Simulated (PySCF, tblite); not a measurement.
# C4H8: changes of charge, electronic excitations, EPR parameters, part 1 of 3

Wanted: changes of charge, electronic excitations, EPR parameters for C4H8 (`C/C=C/C`).

Computed with tblite 0.8.0 and PySCF 2.14.0 and routines of our own; the level stands in each step. Atoms count from 0.

**What was measured.**

A printed reference work, data compilation reports, for the gas of C4H8: ionisation energy 9.11 eV (vertical).

How close the calculation comes is told below.

### Step 1. The system as given

12 atoms, charge 0, multiplicity 1; geometry from: start built from the parent or by distance geometry.

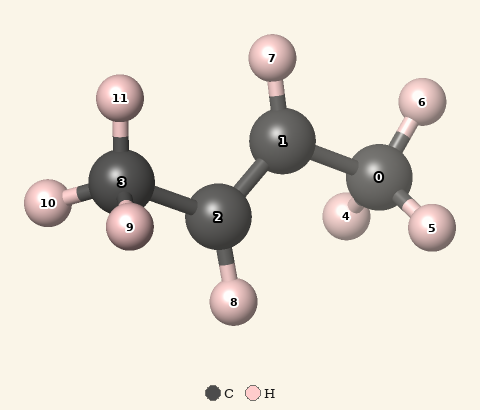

The starting geometry (carbon dark grey, hydrogen pink).

### Step 2. Optimising the geometry with GFN2-xTB

The job: settings as JSON, then the geometry in Å.

```
{"job": {"kind": "relax", "xc": "GFN2-xTB", "basis": "xTB"}, "charge": 0, "multiplicity": 1}
C      1.938200     0.139900    -0.063400
C      0.450000     0.271800    -0.428500
C     -0.443800    -0.276300     0.405100
C     -1.933900    -0.154100     0.062200
H      2.156100    -0.926200    -0.100900
H      2.141000     0.610000     0.905000
H      2.475300     0.714200    -0.859400
H      0.217000     0.796600    -1.315400
H     -0.142400    -0.799700     1.320700
H     -2.400900     0.303700     0.974800
H     -2.332100    -1.162000    -0.169800
H     -2.122100     0.480800    -0.782500
```

Launch:

```
$ OMP_NUM_THREADS=1 python redox_run.py task.json out
```

One launch serves the whole session: the jobs run in the order shown.

Output:

```text
step      E/eV     max force
  0    -342.85910    2.767
  1    -343.01853    1.161
  2    -343.06448    0.845
  3    -343.10454    0.457
  4    -343.11821    0.266
  5    -343.12631    0.264
  6    -343.13704    0.209
  7    -343.13955    0.121
  8    -343.14062    0.121
  9    -343.14156    0.107
 10    -343.14273    0.115
 11    -343.14348    0.081
 12    -343.14384    0.048
 13    -343.14403    0.039
 14    -343.14423    0.042
 15    -343.14438    0.030
 16    -343.14447    0.026
 17    -343.14454    0.022
 18    -343.14461    0.026
 19    -343.14465    0.018
 20    -343.14468    0.012
 21    -343.14469    0.012
 22    -343.14472    0.021
 23    -343.14475    0.026
 24    -343.14479    0.023
 25    -343.14483    0.017
 26    -343.14487    0.020
 27    -343.14494    0.033
 28    -343.14502    0.043
 29    -343.14512    0.036
 30    -343.14520    0.023
 31    -343.14528    0.024
 32    -343.14537    0.038
 33    -343.14549    0.048
 34    -343.14559    0.035
 35    -343.14564    0.016
 36    -343.14567    0.013
 37    -343.14569    0.017
 38    -343.14570    0.016
 39    -343.14572    0.013
 40    -343.14573    0.013
 41    -343.14575    0.019
 42    -343.14579    0.026
 43    -343.14584    0.026
 44    -343.14589    0.018
 45    -343.14593    0.017
 46    -343.14598    0.021
 47    -343.14603    0.026
 48    -343.14607    0.019
 49    -343.14609    0.012
 50    -343.14610    0.011
 51    -343.14611    0.013
 52    -343.14613    0.016
 53    -343.14615    0.015
 54    -343.14618    0.020
 55    -343.14623    0.026
 56    -343.14633    0.041
 57    -343.14655    0.075
 58    -343.14694    0.118
 59    -343.14791    0.157
 60    -343.15070    0.243
 61    -343.15112    0.283
 62    -343.14616    0.632
 63    -343.15809    0.190
 64    -343.16047    0.244
 65    -343.16686    0.123
 66    -343.16402    0.557
 67    -343.17176    0.136
 68    -343.17372    0.134
 69    -343.17440    0.473
 70    -343.18046    0.146
 71    -343.18316    0.138
 72    -343.18809    0.365
 73    -343.19161    0.065
 74    -343.19312    0.084
 75    -343.19398    0.180
 76    -343.19520    0.103
 77    -343.19596    0.082
 78    -343.19770    0.118
 79    -343.19838    0.075
 80    -343.19896    0.054
 81    -343.19979    0.071
 82    -343.20011    0.056
 83    -343.20039    0.049
 84    -343.20055    0.024
 85    -343.20062    0.015
 86    -343.20065    0.011
 87    -343.20067    0.012
 88    -343.20069    0.012
 89    -343.20070    0.010
```

Relaxation path: (not every step is listed)

```csv
step,energy from step 0 (eV),largest force (eV/Å)
0,0.0000,2.7669
1,-0.1594,1.1613
2,-0.2054,0.8445
3,-0.2454,0.4565
4,-0.2591,0.2657
5,-0.2672,0.2638
6,-0.2779,0.2092
7,-0.2804,0.1211
8,-0.2815,0.1210
15,-0.2853,0.0297
22,-0.2856,0.0206
29,-0.2860,0.0357
36,-0.2866,0.0130
43,-0.2867,0.0263
50,-0.2870,0.0108
57,-0.2874,0.0750
64,-0.3014,0.2443
71,-0.3241,0.1383
78,-0.3386,0.1181
84,-0.3415,0.0244
85,-0.3415,0.0151
86,-0.3415,0.0112
87,-0.3416,0.0118
88,-0.3416,0.0123
89,-0.3416,0.0097
```

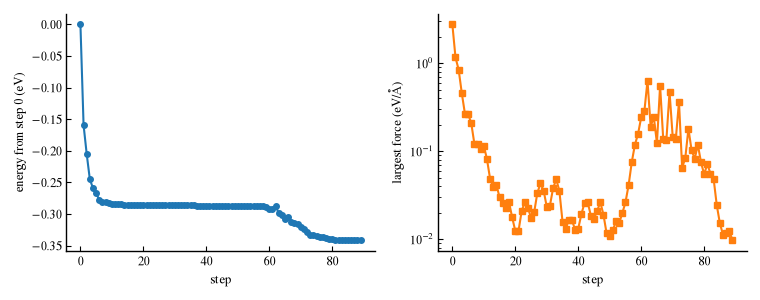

Energy and force, step by step.

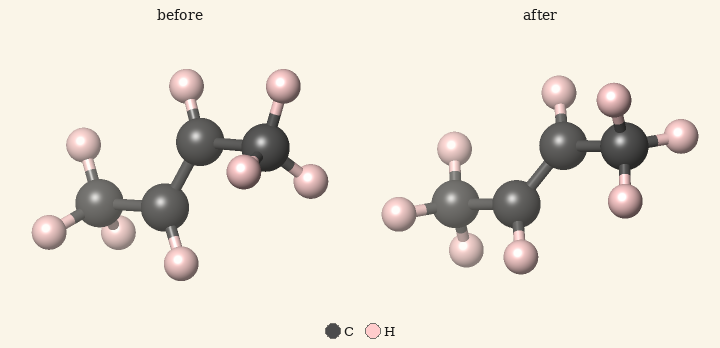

Before and after, at one scale.

Distances of close pairs at the start and the end, largest changes first:

```csv
bond,before (Å),after (Å),change (Å)
C0–C1,1.538,1.493,-0.045
C2–C3,1.534,1.493,-0.041
C3–H9,1.123,1.090,-0.033
C0–H6,1.119,1.090,-0.029
C1–H7,1.057,1.083,+0.026
C3–H10,1.108,1.090,-0.018
C1–C2,1.339,1.322,-0.018
C3–H11,1.073,1.087,+0.014
```

The end geometry stands in the next job.

### Step 3. Harmonic vibrations with GFN2-xTB

The job: settings as JSON, then the geometry in Å.

```
{"job": {"kind": "ir", "xc": "GFN2-xTB", "basis": "xTB"}, "charge": 0, "multiplicity": 1}
C      1.940358     0.129182    -0.103842
C      0.483609     0.152779    -0.429454
C     -0.483392    -0.149229     0.419719
C     -1.940370    -0.130336     0.095201
H      2.462483    -0.567157    -0.760112
H      2.104540    -0.171367     0.927974
H      2.378270     1.115622    -0.256116
H      0.239256     0.441804    -1.444097
H     -0.237264    -0.436029     1.434591
H     -2.465620     0.560393     0.754876
H     -2.372883    -1.119593     0.245105
H     -2.106591     0.172561    -0.935899
```

Output:

```text
mode    cm-1     km/mol
  1     143.4      1.12
  2     182.1      0.00
  3     244.2      2.14
  4     279.3      1.07
  5     500.1      0.00
  6     708.3      0.00
  7     920.4      0.00
  8     987.8     16.69
  9    1006.5     21.79
 10    1015.8      0.00
 11    1060.7      0.81
 12    1124.4     23.17
 13    1150.0      0.00
 14    1281.9     17.35
 15    1297.4      0.01
 16    1402.4      0.00
 17    1405.9      5.11
 18    1480.5      6.77
 19    1481.0      0.78
 20    1486.9      0.00
 21    1491.8      8.06
 22    1750.6      0.00
 23    2992.9      1.79
 24    2994.4     67.53
 25    3009.2     70.26
 26    3009.4      2.90
 27    3035.7      9.61
 28    3038.9      1.18
 29    3047.1      0.07
 30    3058.7    173.88
ZPE 278.658  H(298)-E 295.954  G(298)-E 207.759 kJ/mol  S 295.81 J/(mol K)
```

The strongest bands and the atoms that carry them (share of the mass-weighted mode):

```csv
cm⁻¹,km/mol,atoms
988,16.7,"H11 16 %, H5 16 %, H8 13 %, H7 13 %"
1006,21.8,"H7 36 %, H8 36 %"
1124,23.2,"C1 23 %, C2 23 %, C0 17 %, C3 17 %"
1282,17.4,"H7 32 %, H8 29 %"
2994,67.5,"H4 32 %, H6 28 %, H10 16 %, H9 15 %"
3009,70.3,"H9 33 %, H10 33 %, H6 15 %, H4 14 %"
3036,9.6,"H11 70 %, H8 12 %"
3059,173.9,"H7 40 %, H8 37 %"
```

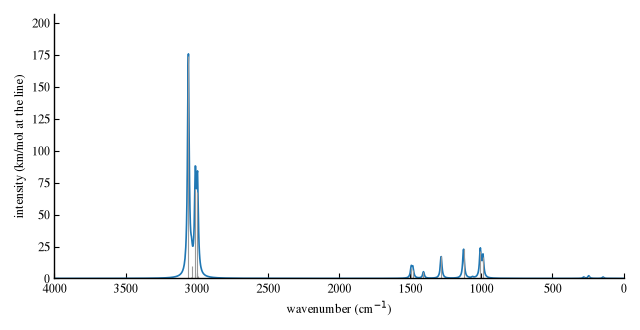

The infrared spectrum from these modes, unscaled. Lines are broadened to a width of 14 cm⁻¹ (Lorentzian).

### Step 4. Relaxing the molecule at PBE0-D3(BJ)/def2-SVP

The job, as its differences from that of step 3:

```diff
@@ -1,2 +1,2 @@
-{"job": {"kind": "ir", "xc": "GFN2-xTB", "basis": "xTB"}, "charge": 0, "multiplicity": 1}
+{"job": {"xc": "PBE0", "basis": "def2-SVP", "d3": "d3bj", "grid": 1, "kind": "geom"}, "charge": 0, "multiplicity": 1}
 C      1.940358     0.129182    -0.103842
```

Output:

```text
step   0  E = -156.91667782  max force = 0.017478
step   1  E = -156.91818025  max force = 0.002557
step   2  E = -156.91820386  max force = 0.000092
step   3  E = -156.91820357  max force = 0.000051
optimisation converged
```

Wall time 8.2 s (1 thread of Arm Neoverse V2, shared host); peak memory 0.39 GiB.

The steps of the relaxation:

```csv
step,energy from step 0 (eV),largest force component (eV/Å)
0,0.0000,0.8988
1,-0.0409,0.1315
2,-0.0415,0.0047
3,-0.0415,0.0026
```

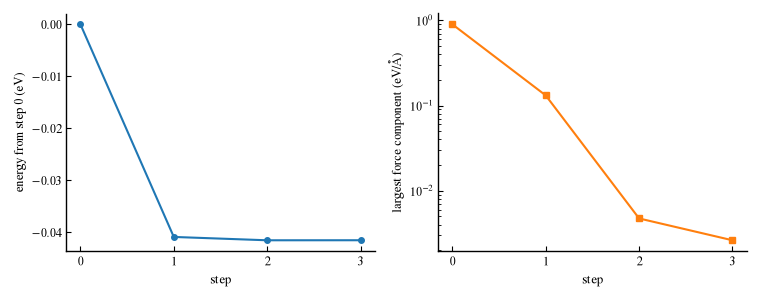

Energy and largest force along the relaxation.

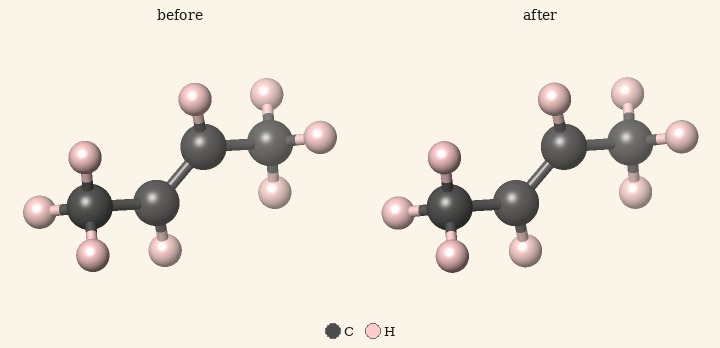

Before and after, at one scale.

Distances of close pairs at the start and the end, largest changes first:

```csv
bond,before (Å),after (Å),change (Å)
C1–H7,1.083,1.099,+0.016
C2–H8,1.083,1.099,+0.016
C1–C2,1.322,1.336,+0.015
C0–H6,1.090,1.103,+0.013
C3–H10,1.090,1.103,+0.013
C0–H4,1.090,1.103,+0.013
C3–H9,1.090,1.103,+0.013
C0–H5,1.087,1.100,+0.013
```

The end geometry stands in the next job.

```csv
at the end point,value
point group (found at 0.08 Å tolerance),C2h
"rotational constants (GHz, main isotopes)","34.647, 3.726, 3.511"
dipole moment (D),0.00
```

### Step 5. Harmonic vibrations (C₄H₈): PBE0-D3(BJ)/def2-SVP

The job: settings as JSON, then the geometry in Å.

```
{"job": {"xc": "PBE0", "basis": "def2-SVP", "d3": "d3bj", "grid": 2, "kind": "hessian"}, "charge": 0, "multiplicity": 1}
C      1.950645     0.119281    -0.108162
C      0.493204     0.150458    -0.429369
C     -0.493184    -0.150376     0.420699
C     -1.950603    -0.119513     0.099435
H      2.491992    -0.581199    -0.766449
H      2.129802    -0.186193     0.933573
H      2.415621     1.108541    -0.257566
H      0.225132     0.446185    -1.453155
H     -0.225090    -0.446159     1.444452
H     -2.492482     0.579419     0.758907
H     -2.414902    -1.109358     0.247086
H     -2.129903     0.187588    -0.941795
```

Output:

```text
coarse grid: 9304 points
cycle   1  E = -156.8640889706  dE =  1.489e-01  |g| = 3.208e-01  |ddm| = 3.266e+00
cycle   2  E = -156.8646213787  dE = -5.324e-04  |g| = 3.278e-01  |ddm| = 7.291e-01
cycle   3  E = -156.8947869670  dE = -3.017e-02  |g| = 1.157e-02  |ddm| = 3.695e-01
cycle   4  E = -156.8948195167  dE = -3.255e-05  |g| = 3.660e-03  |ddm| = 1.714e-02
cycle   5  E = -156.8948224653  dE = -2.949e-06  |g| = 1.470e-03  |ddm| = 5.901e-03
final grid: 87808 points
cycle   6  E = -156.9182280505  dE = -1.723e-05  |g| = 6.372e-03  |ddm| = 2.082e-02
cycle   7  E = -156.9182269721  dE =  1.078e-06  |g| = 6.699e-03  |ddm| = 1.413e-02
cycle   8  E = -156.9182396805  dE = -1.271e-05  |g| = 1.084e-04  |ddm| = 7.399e-03
cycle   9  E = -156.9182396829  dE = -2.414e-09  |g| = 5.253e-05  |ddm| = 2.133e-04
cycle  10  E = -156.9182396836  dE = -6.388e-10  |g| = 1.682e-05  |ddm| = 6.330e-05
cycle  11  E = -156.9182396836  dE = -6.293e-11  |g| = 5.615e-06  |ddm| = 1.749e-05
converged SCF energy = -156.9182396836

mode    cm-1
  1     178.1
  2     231.1
  3     248.4
  4     281.0
  5     504.1
  6     758.7
  7     882.7
  8     975.4
  9    1000.7
 10    1050.5
 11    1059.0
 12    1110.1
 13    1167.9
 14    1307.9
 15    1314.3
 16    1393.5
 17    1395.3
 18    1448.5
 19    1449.0
 20    1455.4
 21    1464.8
 22    1784.0
 23    3040.4
 24    3040.6
 25    3115.1
 26    3115.6
 27    3141.1
 28    3142.3
 29    3156.0
 30    3158.4
ZPE 283.334  H(298)-E 300.219  G(298)-E 213.069 kJ/mol  S 292.30 J/(mol K)
```

It took 98 s on 1 thread of Arm Neoverse V2, shared host; peak memory 1.4 GiB.

Zero-point energy 283.33 kJ/mol (xTB gave 278.66).

### Step 6. Single point (C₄H₈): wB97X-D3(BJ)/ma-def2-TZVP

Geometry: PBE0-D3(BJ)/def2-SVP.

The job, as its differences from that of step 5:

```diff
@@ -1,2 +1,2 @@
-{"job": {"xc": "PBE0", "basis": "def2-SVP", "d3": "d3bj", "grid": 2, "kind": "hessian"}, "charge": 0, "multiplicity": 1}
+{"job": {"kind": "sp", "xc": "wB97X", "basis": "ma-def2-TZVP", "d3": "d3bj", "grid": 2}, "charge": 0, "multiplicity": 1}
 C      1.950645     0.119281    -0.108162
```

Output:

```text
coarse grid: 9304 points
cycle   1  E = -157.3695605313  dE =  3.403e-01  |g| = 2.064e-01  |ddm| = 2.359e+00
cycle   2  E = -157.3808778115  dE = -1.132e-02  |g| = 9.338e-02  |ddm| = 3.824e-01
cycle   3  E = -157.3830334790  dE = -2.156e-03  |g| = 2.772e-02  |ddm| = 9.316e-02
cycle   4  E = -157.3832737996  dE = -2.403e-04  |g| = 3.100e-03  |ddm| = 4.569e-02
cycle   5  E = -157.3832780814  dE = -4.282e-06  |g| = 1.208e-03  |ddm| = 8.293e-03
final grid: 87808 points
cycle   6  E = -157.3697546078  dE = -3.448e-05  |g| = 2.224e-03  |ddm| = 6.555e-02
cycle   7  E = -157.3697554643  dE = -8.565e-07  |g| = 1.243e-03  |ddm| = 6.245e-03
cycle   8  E = -157.3697558328  dE = -3.685e-07  |g| = 1.757e-04  |ddm| = 1.240e-03
cycle   9  E = -157.3697558433  dE = -1.048e-08  |g| = 2.639e-05  |ddm| = 5.392e-04
cycle  10  E = -157.3697558436  dE = -2.503e-10  |g| = 1.219e-05  |ddm| = 1.003e-04
converged SCF energy = -157.3697558436
```

Run time: 5.7 s. Hardware: 1 thread of Arm Neoverse V2, shared host; peak memory 0.62 GiB.

(Continued in part 2 of 3.)
